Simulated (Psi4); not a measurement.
# HS (SMILES [SH]) at UM06-2X/6-311+G(d,p) (density fitting with cc-pvtz-jkfit, sweep point 4)

What is the vertical electron affinity of HS at UM06-2X/6-311+G** (density fitting with cc-pvtz-jkfit, sweep point 4)? 

The results are computed with Psi4 1.11.

2 further runs of the same task are left out: 2 set aside as unsound or not needed.

**Experimental background.**

HS is a diatomic radical with a single S–H σ bond and an unpaired electron in a π orbital that is essentially a sulfur 3p lone-pair orbital. All values here are taken from reference works.

The ground-state bond length is 1.341 Å [9], in line with the usual equilibrium distance. The harmonic frequency of the same state is 2697.0 cm⁻¹ [9]; this is an older value, and later measurements run from about the same figure to some 15 cm⁻¹ above it. The bond dissociation energy D₀ is given as 3.53 eV [8], which is low against the usual value of about 3.6 eV. As a D₀, it is smaller than the well depth of a calculated potential curve by the zero-point energy, about 0.17 eV.

The bond is only weakly polar, with a dipole moment of 0.758 D [7].

Removing an electron from the π shell takes 10.4219 ± 0.0004 eV [4]. Adding one fills that shell and gives closed-shell HS⁻; the electron affinity is listed as 2.319 ± 0.01 eV [5] and as 2.314 eV [6], a difference that lies within the uncertainty of the first.

For the gas-phase enthalpy of formation, the values are 143.0 ± 0.8 kJ/mol at 298 K [3], 138.5 ± 8 kJ/mol at 298 K [2] and 145 ± 20 kJ/mol [1]. They span 6.5 kJ/mol and agree within their uncertainties, the first being much the most tightly bounded.

Sources

[1] a printed reference work, on thermochemical and electrochemical data tables
[2] a printed reference work, on heats of formation of free radicals
[3] a printed reference work, on enthalpies of formation of free radicals
[4] a printed reference work, on ionisation energies of gas-phase atoms and small molecules
[5] a printed reference work, on electron affinities from negative-ion charge transfer reactions
[6] a printed reference work, on electron affinities and ionization of atoms and molecules
[7] a printed reference work, on electric dipole moments of small molecules
[8] a printed reference work, on spectroscopic constants of diatomic molecules
[9] a printed reference work, on ab initio calculations of small molecule properties

This is context; the session makes no direct comparison.

## Step 1: The molecule

The species is HS (2 atoms), meant as a doublet with charge 0. SMILES: `[SH]`. Geometry: relaxed at GFN2-xTB.

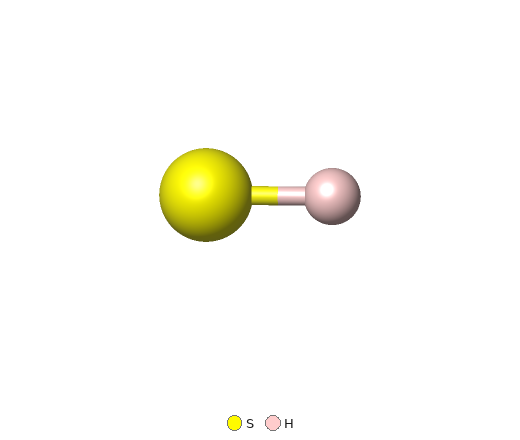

Viewed from a chosen angle; sulfur yellow, hydrogen pink.

## Step 2: The energy at UM06-2X/6-311+G(d,p) (density fitting with cc-pvtz-jkfit, sweep point 4)

Contents of input.inp:

```
memory 1600 mb

molecule geom {
  0 2
  S      0.568010    -0.185670     0.292090
  H     -0.568010     0.185670    -0.292090
  units angstrom
  symmetry c1
}

set reference uks
set puream true
set scf_type df
set dft_radial_points 99
set dft_spherical_points 590
set df_basis_scf cc-pvtz-jkfit
set maxiter 150

energy("m06-2x/6-311+G**")
```

Run with:

```sh
psi4 -i input.inp -o input.out -n 1
```

input.out:

```text
[...]
  Running in c1 symmetry.
[...]
  Nuclear repulsion =    6.364600578970911
[...]
  Multiplicity = 2
[...]
  Nalpha       = 9
  Nbeta        = 8
[...]
    Number of basis functions: 36
[...]
   @DF-UKS iter   1:  -398.70924652386134   -2.93001e-01   8.88016e-03 DIIS/ADIIS
[...]
   @DF-UKS iter   8:  -398.72990177752047   -4.99398e-09   2.55491e-07 DIIS
[...]
   @S^2 Observed:                7.529733874E-01
[...]
    Orbital Energies [Eh]
    ---------------------
    Alpha Occupied:
       1A    -89.927352     2A     -8.288767     3A     -6.220849
       4A     -6.208141     5A     -6.202600     6A     -0.827615
       7A     -0.475673     8A     -0.376465     9A     -0.335597
    Alpha Virtual:
      10A      0.031581    11A      0.053607    12A      0.057119
      13A      0.060488    14A      0.086486    15A      0.324047
      16A      0.351092    17A      0.357950    18A      0.399109
      19A      0.586829    20A      0.706665    21A      0.736717
      22A      0.791181    23A      0.792418    24A      0.994723
      25A      1.470789    26A      1.485233    27A      1.646980
[...]
  @DF-UKS Final Energy:  -398.72990177752047
   => Energetics <=
    Nuclear Repulsion Energy =              6.3646005789709115
    One-Electron Energy =                -563.0131597128347494
    Two-Electron Energy =                 170.2288494577272502
    DFT Exchange-Correlation Energy =     -12.3101921013838584
    Empirical Dispersion Energy =           0.0000000000000000
    VV10 Nonlocal Energy =                  0.0000000000000000
    Total Energy =                       -398.7299017775204106
[...]
 Multipole Moments:
 ------------------------------------------------------------------------------------
     Multipole            Electronic (a.u.)      Nuclear  (a.u.)        Total (a.u.)
 ------------------------------------------------------------------------------------
 L = 1.  Multiply by 2.5417464519 to convert [e a0] to [Debye]
 Dipole X            :          0.0000000            0.0000000            0.0000000
 Dipole Y            :         -0.0000000           -0.0000000           -0.0000000
 Dipole Z            :          0.7794573           -1.2079336           -0.4284763
 Magnitude           :                                                    0.4284763
[...]
```

It took 4.8 s on 1 thread of Intel Xeon Platinum 8488C (Sapphire Rapids), shared host; peak memory 0.46 GiB.

## Step 3: The singlet anion at the same level

Contents of hs.dat:

```
memory 1.6 GB

molecule {
  -1 1
  S      0.568010    -0.185670     0.292090
  H     -0.568010     0.185670    -0.292090
  symmetry c1
}

set {
  reference            rks
  puream               true
  scf_type             df
  dft_radial_points    99
  dft_spherical_points 590
  df_basis_scf         cc-pvtz-jkfit
}

e_tot = energy('m06-2x/6-311+G**')
```

Run with:

```sh
psi4 -n 1 hs.dat hs.out
```

hs.out:

```text
[...]
  Running in c1 symmetry.
[...]
  Nuclear repulsion =    6.364600578970911
[...]
  Multiplicity = 1
[...]
  Nalpha       = 9
  Nbeta        = 9
[...]
    Number of basis functions: 36
[...]
   @DF-RKS iter   1:  -398.68135452968079   -2.65109e-01   1.47627e-02 DIIS/ADIIS
[...]
   @DF-RKS iter   7:  -398.81514480931003   -2.07613e-08   9.16645e-07 DIIS
[...]
    Orbital Energies [Eh]
    ---------------------
    Doubly Occupied:
       1A    -89.601958     2A     -7.966894     3A     -5.888849
       4A     -5.884090     5A     -5.884090     6A     -0.507197
       7A     -0.182913     8A     -0.040513     9A     -0.040513
[...]
  @DF-RKS Final Energy:  -398.81514480931003
   => Energetics <=
    Nuclear Repulsion Energy =              6.3646005789709115
    One-Electron Energy =                -568.3211715693033739
    Two-Electron Energy =                 175.5732003221656612
    DFT Exchange-Correlation Energy =     -12.4317741411432543
    Empirical Dispersion Energy =           0.0000000000000000
    VV10 Nonlocal Energy =                  0.0000000000000000
    Total Energy =                       -398.8151448093100271
[...]
 Multipole Moments:
 ------------------------------------------------------------------------------------
     Multipole            Electronic (a.u.)      Nuclear  (a.u.)        Total (a.u.)
 ------------------------------------------------------------------------------------
 L = 1.  Multiply by 2.5417464519 to convert [e a0] to [Debye]
 Dipole X            :         -0.0000000            0.0000000           -0.0000000
 Dipole Y            :         -0.0000000           -0.0000000           -0.0000000
 Dipole Z            :          0.8639132           -1.2079336           -0.3440204
 Magnitude           :                                                    0.3440204
[...]
```

Run time: 3.6 s. Hardware: 1 thread of Intel Xeon Platinum 8488C (Sapphire Rapids), shared host; peak memory 0.46 GiB.

## Step 4: What came out

At UM06-2X/6-311+G** (density fitting with cc-pvtz-jkfit, sweep point 4):

| quantity | value |
| --- | --- |
| doublet HS: total energy | -398.72990 Eh |
| doublet HS: dipole moment | 1.09 D |
| doublet HS: HOMO energy (highest over α and β) | -8.56 eV |
| doublet HS: LUMO energy (lowest over α and β) | -3.62 eV |
| doublet HS: ⟨S²⟩ | 0.753 |
| singlet anion: total energy | -398.81514 Eh |
| singlet anion: HOMO energy | -1.10 eV |
| singlet anion: LUMO energy | 5.40 eV |
| singlet anion: HOMO–LUMO gap (to an unbound level, set by the basis) | 6.50 eV |
| vertical electron affinity (to the singlet anion) | 2.320 eV |

What this shows: At fixed nuclei the extra electron is bound by 2.32 eV (53 kcal/mol).
